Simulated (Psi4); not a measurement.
# SiH3Br (SiBrH3) at M06-L/def2-SVP (sweep point 4)

What is the vertical ionisation energy of SiH3Br (SiBrH3) at M06-L/def2-SVP (sweep point 4)? Input form: a Python script.

The results are computed with Psi4 1.11.

4 further runs of the same task are left out: 2 that didn't finish, 2 set aside as unsound or not needed.

**What is known from experiment.**

All values here refer to gaseous SiH₃Br and are taken from reference compilations.

Microwave spectroscopy gives the Si–Br bond length. One compilation lists 2.210 Å [4]; another lists 2.209 Å [3], an old value that is labelled as an equilibrium length but is probably an effective one. An effective length includes zero-point motion and would normally exceed the minimum-energy distance by a few thousandths of an ångström, more than the difference between the two entries.

Four of the molecule's six fundamentals, all from vibrational spectroscopy, are given here. The two Si–H stretches nearly coincide, with the symmetric ν₁ (a₁) at 2200 cm⁻¹ and the degenerate ν₄ (e) at 2196 cm⁻¹ [2]. The symmetric SiH₃ deformation ν₂ (a₁) lies at 930 cm⁻¹, and the Si–Br stretch ν₃ (a₁) at 430 cm⁻¹ [2]. These are observed transitions, not harmonic frequencies. Anharmonicity matters most for the Si–H stretches, whose harmonic wavenumbers lie higher by roughly 80 cm⁻¹, far more than the separation of ν₁ and ν₄.

Gas-phase measurement of the electric dipole moment gives a total of 1.33 ± 0.03 D [1].

Photoelectron spectroscopy of the gas gives a Si 2p binding energy of 108.0 eV [5], quoted as one energy for the 2p level as a whole.

Sources

[1] a printed reference work, on gas-phase electric dipole moments of inorganic molecules
[2] a printed reference work, on vibrational frequencies of small polyatomic molecules
[3] a printed reference work, on microwave rotational spectra and molecular bond lengths
[4] a printed reference work, on gas-phase molecular structures of inorganic molecules
[5] a printed reference work, on core-level binding energies from photoelectron spectroscopy

This is context; the session makes no direct comparison.

**1. Starting point**

SiH3Br has 5 atoms, charge 0, and is taken as a singlet. SMILES: `[H][Si]([H])([H])Br`. Geometry: relaxed at GFN2-xTB.

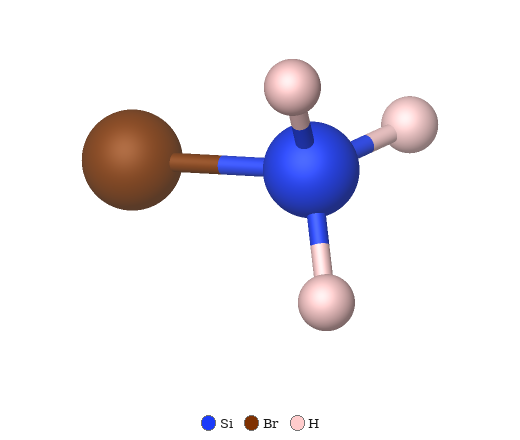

Viewed from a chosen angle; silicon blue, bromine brown, hydrogen pink.

**2. A single-point energy at M06-L/def2-SVP (sweep point 4)**

brh3si.py reads:

```python
import psi4

psi4.set_memory(1600000000)
psi4.set_num_threads(1)
psi4.core.set_output_file('output.dat', False)

mol = psi4.geometry("""
0 1
Si    -0.001670     0.001880    -0.207420
Br     0.013160    -0.019750     2.002820
H      1.396060     0.010900    -0.606440
H     -0.707900     1.215780    -0.582090
H     -0.699650    -1.208820    -0.606880
units angstrom
symmetry c1
""")

psi4.set_options({
    'basis': 'def2-SVP',
    'puream': True,
    'scf_type': 'pk',
    'dft_radial_points': 99,
    'dft_spherical_points': 590,
})

E = psi4.energy('M06-L')
print(f'M06-L energy: {E:.10f} Eh')
```

On the command line:

```sh
$ python brh3si.py
```

output.dat:

```text
[...]
  Running in c1 symmetry.
[...]
  Nuclear repulsion =  152.061548320894701
[...]
  Multiplicity = 1
[...]
  Nalpha       = 26
  Nbeta        = 26
[...]
    Number of basis functions: 65
[...]
   @RKS iter   1: -2864.65906943130312   -1.29910e+00   2.15761e-02 ADIIS/DIIS
[...]
   @RKS iter   8: -2864.98395171411039   -2.03318e-09   3.41161e-07 DIIS
[...]
    Orbital Energies [Eh]
    ---------------------
    Doubly Occupied:
       1A   -482.058712     2A    -65.842634     3A    -62.338521
       4A    -56.061796     5A    -56.059187     6A    -56.059186
       7A     -8.682713     8A     -6.457883     9A     -6.447793
      10A     -6.447790    11A     -5.283411    12A     -3.596885
      13A     -3.592100    14A     -3.592099    15A     -2.529471
      16A     -2.526942    17A     -2.526940    18A     -2.519323
      19A     -2.519322    20A     -0.734353    21A     -0.519125
      22A     -0.357790    23A     -0.357750    24A     -0.340996
      25A     -0.266796    26A     -0.266761
[...]
  @RKS Final Energy: -2864.98395171411039
   => Energetics <=
    Nuclear Repulsion Energy =            152.0615483208947012
    One-Electron Energy =               -4288.6258126592019835
    Two-Electron Energy =                1384.9444222804841047
    DFT Exchange-Correlation Energy =    -113.3641096562871837
    Empirical Dispersion Energy =           0.0000000000000000
    VV10 Nonlocal Energy =                  0.0000000000000000
    Total Energy =                      -2864.9839517141103897
[...]
 Multipole Moments:
 ------------------------------------------------------------------------------------
     Multipole            Electronic (a.u.)      Nuclear  (a.u.)        Total (a.u.)
 ------------------------------------------------------------------------------------
 L = 1.  Multiply by 2.5417464519 to convert [e a0] to [Debye]
 Dipole X            :          0.0669476           -0.0718286           -0.0048811
 Dipole Y            :         -0.1013300            0.1075018            0.0061718
 Dipole Z            :         10.2540105          -10.9102759           -0.6562653
 Magnitude           :                                                    0.6563125
[...]
```

Standard output:

```text
M06-L energy: -2864.9839517141 Eh
```

It took 7.2 s on 1 thread of Intel Xeon 6975P-C (Granite Rapids), shared host; peak memory 1.2 GiB.

**3. The doublet cation**

job.py reads:

```python
import psi4

psi4.set_memory(1600000000)
psi4.set_num_threads(1)
psi4.set_output_file('output.dat', False)

molecule = psi4.geometry("""
1 2
Si    -0.001670     0.001880    -0.207420
Br     0.013160    -0.019750     2.002820
H      1.396060     0.010900    -0.606440
H     -0.707900     1.215780    -0.582090
H     -0.699650    -1.208820    -0.606880
symmetry c1
""")

options = {'basis': 'def2-SVP', 'reference': 'uks', 'puream': True, 'scf_type': 'pk', 'dft_radial_points': 99, 'dft_spherical_points': 590, 'maxiter': 150}
psi4.set_options(options)

e, wfn = psi4.energy("M06-L", return_wfn=True)
print(f'total energy {e:.8f} hartree = {e * 27.211386:.5f} eV')
```

On the command line:

```sh
$ python job.py
```

output.dat:

```text
[...]
  Running in c1 symmetry.
[...]
  Nuclear repulsion =  152.061548320894701
[...]
  Multiplicity = 2
[...]
  Nalpha       = 26
  Nbeta        = 25
[...]
    Number of basis functions: 65
[...]
   @UKS iter   1: -2864.35526336905423   -9.95290e-01   2.00729e-02 DIIS/ADIIS
[...]
   @UKS iter  19: -2864.59302257035506   -1.76324e-08   3.06938e-07 DIIS
[...]
   @S^2 Observed:                7.537552863E-01
[...]
    Orbital Energies [Eh]
    ---------------------
    Alpha Occupied:
       1A   -482.388509     2A    -66.078340     3A    -62.666441
       4A    -56.392158     5A    -56.388465     6A    -56.385903
       7A     -9.009266     8A     -6.786861     9A     -6.778565
      10A     -6.768666    11A     -5.521286    12A     -3.835827
      13A     -3.830395    14A     -3.828271    15A     -2.859575
      16A     -2.858730    17A     -2.851283    18A     -2.845096
      19A     -2.843828    20A     -1.049635    21A     -0.763616
      22A     -0.623453    23A     -0.612658    24A     -0.592212
      25A     -0.566746    26A     -0.537074
    Alpha Virtual:
[...]
  @UKS Final Energy: -2864.59302257035506
   => Energetics <=
    Nuclear Repulsion Energy =            152.0615483208947012
    One-Electron Energy =               -4273.4187476102815708
    Two-Electron Energy =                1369.8009159327311863
    DFT Exchange-Correlation Energy =    -113.0367392136994908
    Empirical Dispersion Energy =           0.0000000000000000
    VV10 Nonlocal Energy =                  0.0000000000000000
    Total Energy =                      -2864.5930225703550605
[...]
 Multipole Moments:
 ------------------------------------------------------------------------------------
     Multipole            Electronic (a.u.)      Nuclear  (a.u.)        Total (a.u.)
 ------------------------------------------------------------------------------------
 L = 1.  Multiply by 2.5417464519 to convert [e a0] to [Debye]
 Dipole X            :          0.1984587           -0.0718286            0.1266300
 Dipole Y            :         -0.0903049            0.1075018            0.0171969
 Dipole Z            :          9.5836224          -10.9102759           -1.3266535
 Magnitude           :                                                    1.3327942
[...]
```

The script printed:

```text
total energy -2864.59302257 hartree = -77949.54647 eV
```

Wall time 18 s (1 thread of Intel Xeon 6975P-C (Granite Rapids), shared host); peak memory 1.2 GiB.

**4. What came out**

Level: M06-L/def2-SVP (sweep point 4).

| quantity | value |
| --- | --- |
| singlet SiH3Br: total energy | -2864.98395 Eh |
| singlet SiH3Br: dipole moment | 1.67 D |
| singlet SiH3Br: HOMO energy | -7.26 eV |
| singlet SiH3Br: LUMO energy | -0.42 eV |
| singlet SiH3Br: HOMO–LUMO gap | 6.84 eV |
| doublet cation: total energy | -2864.59302 Eh |
| doublet cation: HOMO energy (highest over α and β) | -14.30 eV |
| doublet cation: LUMO energy (lowest over α and β) | -14.02 eV |
| doublet cation: ⟨S²⟩ | 0.754 |
| vertical ionisation energy (to the doublet cation) | 10.638 eV |

**Reading.** The vertical ionisation energy comes to 10.64 eV (245 kcal/mol). −ε(HOMO) before ionisation, 7.26 eV, is 3.38 eV below this ionisation energy.
